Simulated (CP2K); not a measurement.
# B3LYP/6-31G(d) (spherical functions) run of AlCl3 (aluminium trichloride (monomer))

Aim: the energy change on altering one bond length of AlCl3 (aluminium trichloride (monomer)) at B3LYP/6-31G* (spherical functions), from 2 runs. 

The results are computed with CP2K 2026.2.

2 further runs of the same task are left out: 2 set aside as unsound or not needed.

**What is known from experiment.**

The AlCl₃ monomer is a planar molecule of D₃h symmetry, in which three equivalent polar Al–Cl bonds surround an aluminium atom that is short of an electron pair and therefore readily forms the chlorine-bridged dimer Al₂Cl₆.

For the length of these bonds, one reference work gives 2.063 Å from gas electron diffraction [5] and another gives 206.8 pm (2.068 Å) [4], a difference of 0.005 Å. The electron-diffraction distance is averaged over thermal vibration and so exceeds the equilibrium distance of a static calculation, by roughly 0.01 Å.

The valence orbitals appear in the gas-phase photoelectron spectrum, for which a reference work lists six bands. The first four, at 12.01, 12.47, 12.73 and 13.33 eV, are assigned to chlorine π orbitals, and the last two, at 14.04 and 15.97 eV, to σ-bonding orbitals [3]. This count matches the symmetry: in D₃h the six chlorine π orbitals form four levels, two of them doubly degenerate, and the three σ-bonding orbitals form two levels, one of them doubly degenerate. The π bands span 1.32 eV, and the two σ bands lie 1.93 eV apart.

The enthalpy of formation of the gaseous monomer from the elements is given in compilations as −584.50 kJ/mol [1] and −583.2 kJ/mol [2], which differ by 1.3 kJ/mol. Both refer to one mole of AlCl₃ units as separate molecules, so the energy released on dimerisation is not included.

Sources

[1] a printed reference work, on thermochemical data of aluminium and boron compounds
[2] a printed reference work, on standard thermodynamic data of inorganic compounds
[3] a printed reference work, on photoelectron spectra of gaseous metal halides and oxides
[4] a printed reference work, on bond lengths and angles of period 3 molecules
[5] a printed reference work, on gas-phase structures of small inorganic molecules

This is context; the session makes no direct comparison.

## Step 1: The molecule

AlCl3 has 4 atoms, charge 0, and is taken as a singlet. SMILES: `Cl[Al](Cl)Cl`. Geometry: relaxed at PBE0-D4/def2-TZVP.

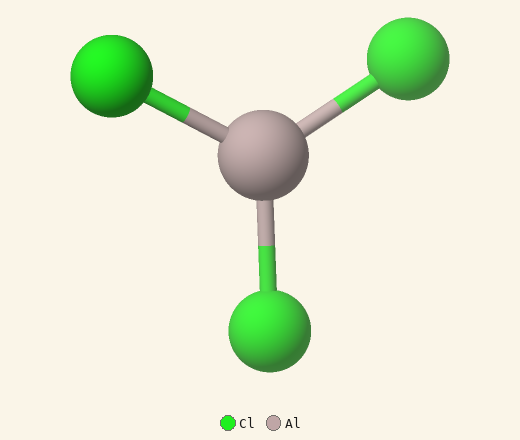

The structure, seen from a chosen angle (chlorine green, aluminium light grey).

## Step 2: A single-point energy at B3LYP/6-31G(d) (spherical functions)

The input, molecule.xyz:

```xyz
4

Cl    -1.135050    -0.108440     1.726210
Al     0.000010     0.000000    -0.000020
Cl     1.741960    -1.104030    -0.163630
Cl    -0.606920     1.212480    -1.562570
```

The input, calc.inp:

```
&global
  project calc
  run_type ENERGY
  print_level MEDIUM
&end global

&force_eval
  method QS
  &dft
    basis_set_file_name ./6_31gs.basis
    potential_file_name POTENTIAL
    charge 0
    multiplicity 1
    &qs
      method GAPW
      eps_default 1.0E-10
    &end qs
    ! plane-wave cutoff in Ry
    &mgrid
      cutoff 280
      rel_cutoff 50
      ngrids 4
    &end mgrid
    &poisson
      periodic NONE
      poisson_solver MULTIPOLE
    &end poisson
    &scf
      scf_guess ATOMIC
      eps_scf 1.0E-07
      max_scf 80
      added_mos 10
      &diagonalization
        algorithm STANDARD
      &end diagonalization
      &mixing
        method DIRECT_P_MIXING
        alpha 0.4
      &end mixing
    &end scf
    ! functional
    &xc
      &xc_functional
        &hyb_gga_xc_b3lyp
        &end hyb_gga_xc_b3lyp
      &end xc_functional
      ! exact exchange
      &hf
        fraction 0.2
        &screening
          eps_schwarz 1.0E-10
          screen_on_initial_p F
        &end screening
        &interaction_potential
          potential_type COULOMB
        &end interaction_potential
        &memory
          max_memory 1050
        &end memory
      &end hf
    &end xc
    &print
      &moments
        periodic F
        reference COM
        max_moment 1
      &end moments
      &mo ON
        energies T
        occupation_numbers T
        ndigits 6
        &each
          qs_scf 0
        &end each
        add_last NUMERIC
      &end mo
      &lowdin ON
      &end lowdin
      &hirshfeld OFF
      &end hirshfeld
    &end print
  &end dft
  &subsys
    &cell
      abc [angstrom] 9.9 9.3 10.3
      periodic NONE
    &end cell
    &topology
      coord_file_name molecule.xyz
      coord_file_format XYZ
      &center_coordinates
      &end center_coordinates
    &end topology
    &kind Cl
      basis_set 6-31Gs
      potential ALL
      lebedev_grid 194
      radial_grid 100
    &end kind
    &kind Al
      basis_set 6-31Gs
      potential ALL
      lebedev_grid 194
      radial_grid 100
    &end kind
  &end subsys
&end force_eval
```

Command:

```sh
$ OMP_NUM_THREADS=1 cp2k.psmp -i calc.inp -o calc.out
```

Output:

```text
CP2K| version string:                                       CP2K version 2026.2
[...]
 GLOBAL| Method name                                                        CP2K
[...]
 GLOBAL| Run type                                                         ENERGY
[...]
 DFT| Spin restricted Kohn-Sham (RKS) calculation                            RKS
 DFT| Multiplicity                                                             1
[...]
 DFT| Charge                                                                   0
[...]
 FUNCTIONAL| HYB_GGA_XC_B3LYP:
[...]
 QS| Method:                                                                GAPW
[...]
 QS| Density cutoff [a.u.]:                                                140.0
[...]
 QS| Relative density cutoff [a.u.]:                                        25.0
[...]
                             - Atoms:                                          4
[...]
                             - Spherical basis functions:                     72
[...]
 Number of electrons:                                                         64
[...]
     1 P_Mix/Diag. 0.40E+00   22.6     0.55089625     -1623.5578276150 -1.62E+03
[...]
    13 DIIS/Diag.  0.66E-07    4.9     0.00000006     -1623.2218933365 -1.82E-12
  *** SCF run converged in    13 steps ***
[...]
  Overlap energy of the core charge distribution:               0.00000002281119
  Self energy of the core charge distribution:               -702.46954543409538
  Core Hamiltonian energy:                                   -929.65754176451014
  Hartree energy:                                             112.98268336822346
  Exchange-correlation energy:                                -12.58289591341718
  Hartree-Fock Exchange energy:                               -20.19324841670705
[...]
                     Mulliken Population Analysis
 #  Atom  Element  Kind  Atomic population                           Net charge
       1     Cl       1         17.180481                             -0.180481
       2     Al       2         12.458251                              0.541749
       3     Cl       1         17.180371                             -0.180371
       4     Cl       1         17.180897                             -0.180897
 # Total charge                             64.000000                  0.000000
[...]
  Dipole moment [Debye]
    X=  0.4740456E-02 Y= -0.4213568E-02 Z= -0.1512616E-02  Total=      0.0065203
 ENERGY| Total FORCE_EVAL ( QS ) energy [hartree]          -1623.221893336542280
[...]
```

Run time: 91 s. Hardware: 1 thread of AMD EPYC (Zen 3), shared host; peak memory 0.59 GiB.

## Step 3: The distorted shape, same level

The input, mol.inp:

```
&GLOBAL
 PROJECT_NAME mol
 RUN_TYPE ENERGY
 PRINT_LEVEL MEDIUM
&END

&FORCE_EVAL
 METHOD QUICKSTEP
 &DFT
  BASIS_SET_FILE_NAME ./6_31gs.basis
  POTENTIAL_FILE_NAME POTENTIAL
  ! Quickstep
  &QS
   METHOD GAPW
   EPS_DEFAULT 1.0E-10
  &END
  &MGRID
   CUTOFF 280
   REL_CUTOFF 50
   NGRIDS 4
  &END
  &POISSON
   PERIODIC NONE
   POISSON_SOLVER MULTIPOLE
  &END
  ! self-consistent field
  &SCF
   SCF_GUESS ATOMIC
   EPS_SCF 1.0E-06
   MAX_SCF 50
   &OT
    MINIMIZER DIIS
    PRECONDITIONER FULL_ALL
   &END
   &OUTER_SCF
    EPS_SCF 1.0E-06
    MAX_SCF 8
   &END
  &END
  &XC
   &XC_FUNCTIONAL
    &HYB_GGA_XC_B3LYP
    &END
   &END
   ! exact exchange
   &HF
    FRACTION 0.2
    &SCREENING
     EPS_SCHWARZ 1.0E-10
    &END
    &MEMORY
     MAX_MEMORY 1050
    &END
   &END
  &END
  &PRINT
   &MOMENTS
    PERIODIC F
    REFERENCE COM
    MAX_MOMENT 1
   &END
   &MO_CUBES
    NLUMO 3
    NHOMO -1
    WRITE_CUBE F
   &END
   &LOWDIN ON
   &END
   &HIRSHFELD OFF
   &END
  &END
 &END
 &SUBSYS
  ! box in angstrom
  &CELL
   ABC 10 9.3 10.5
   PERIODIC NONE
  &END
  &COORD
   Cl    -1.305289    -0.124704     1.985115
   Al     0.000010     0.000000    -0.000020
   Cl     1.741960    -1.104030    -0.163630
   Cl    -0.606920     1.212480    -1.562570
  &END
  &TOPOLOGY
   &CENTER_COORDINATES
   &END
  &END
  &KIND Cl
   BASIS_SET 6-31Gs
   POTENTIAL ALL
   LEBEDEV_GRID 194
   RADIAL_GRID 100
  &END
  &KIND Al
   BASIS_SET 6-31Gs
   POTENTIAL ALL
   LEBEDEV_GRID 194
   RADIAL_GRID 100
  &END
 &END
&END
```

Command:

```sh
$ OMP_NUM_THREADS=1 cp2k.psmp -i mol.inp -o mol.out
```

Output:

```text
CP2K| version string:                                       CP2K version 2026.2
[...]
 GLOBAL| Method name                                                        CP2K
[...]
 GLOBAL| Run type                                                         ENERGY
[...]
 DFT| Spin restricted Kohn-Sham (RKS) calculation                            RKS
 DFT| Multiplicity                                                             1
[...]
 DFT| Charge                                                                   0
[...]
 FUNCTIONAL| HYB_GGA_XC_B3LYP:
[...]
 QS| Method:                                                                GAPW
[...]
 QS| Density cutoff [a.u.]:                                                140.0
[...]
 QS| Relative density cutoff [a.u.]:                                        25.0
[...]
                             - Atoms:                                          4
[...]
                             - Spherical basis functions:                     72
[...]
 Number of electrons:                                                         64
[...]
     1 OT DIIS     0.15E+00   19.2     0.32169940     -1594.3363831394 -1.59E+03
[...]
     4 OT DIIS     0.15E+00    5.8     0.00000022     -1623.2041432226 -4.81E-10
  *** SCF run converged in     4 steps ***
[...]
  Overlap energy of the core charge distribution:               0.00000001521375
  Self energy of the core charge distribution:               -702.46954543409538
  Core Hamiltonian energy:                                   -929.80656454548182
  Hartree energy:                                             113.14008117909064
  Exchange-correlation energy:                                -12.53547382021419
  Hartree-Fock Exchange energy:                               -20.17784405197416
[...]
                     Mulliken Population Analysis
 #  Atom  Element  Kind  Atomic population                           Net charge
       1     Cl       1         17.338839                             -0.338839
       2     Al       2         12.344356                              0.655644
       3     Cl       1         17.158193                             -0.158193
       4     Cl       1         17.158611                             -0.158611
 # Total charge                             64.000000                 -0.000000
[...]
  Dipole moment [Debye]
    X=  0.8080481E+00 Y=  0.7223175E-01 Z= -0.1219826E+01  Total=      1.4649689
[...]
 HOMO - LUMO gap [eV] :    6.173590
 ENERGY| Total FORCE_EVAL ( QS ) energy [hartree]          -1623.204143222627863
[...]
```

It took 5.1 min on 1 thread of AMD EPYC (Zen 3), shared host; peak memory 0.62 GiB.

## Step 4: Results

At B3LYP/6-31G* (spherical functions):

| quantity | value |
| --- | --- |
| first shape: total energy | -1623.22189 Eh |
| first shape: dipole moment | 0.01 D |
| first shape: HOMO energy | -9.01 eV |
| first shape: LUMO energy | -1.58 eV |
| first shape: HOMO–LUMO gap | 7.43 eV |
| distorted shape: total energy | -1623.20414 Eh |
| distorted shape: dipole moment | 1.46 D |
| distorted shape: HOMO energy | -8.66 eV |
| distorted shape: LUMO energy | -2.48 eV |
| distorted shape: HOMO–LUMO gap | 6.17 eV |
| energy change with the Cl1–Al2 bond stretched from 2.069 to 2.379 Å | 0.483 eV |

**Reading.** With the Cl1–Al2 bond stretched from 2.069 to 2.379 Å the energy rises by 0.48 eV (11.1 kcal/mol). The first shape isn't relaxed at this level, so the change isn't measured from a minimum.
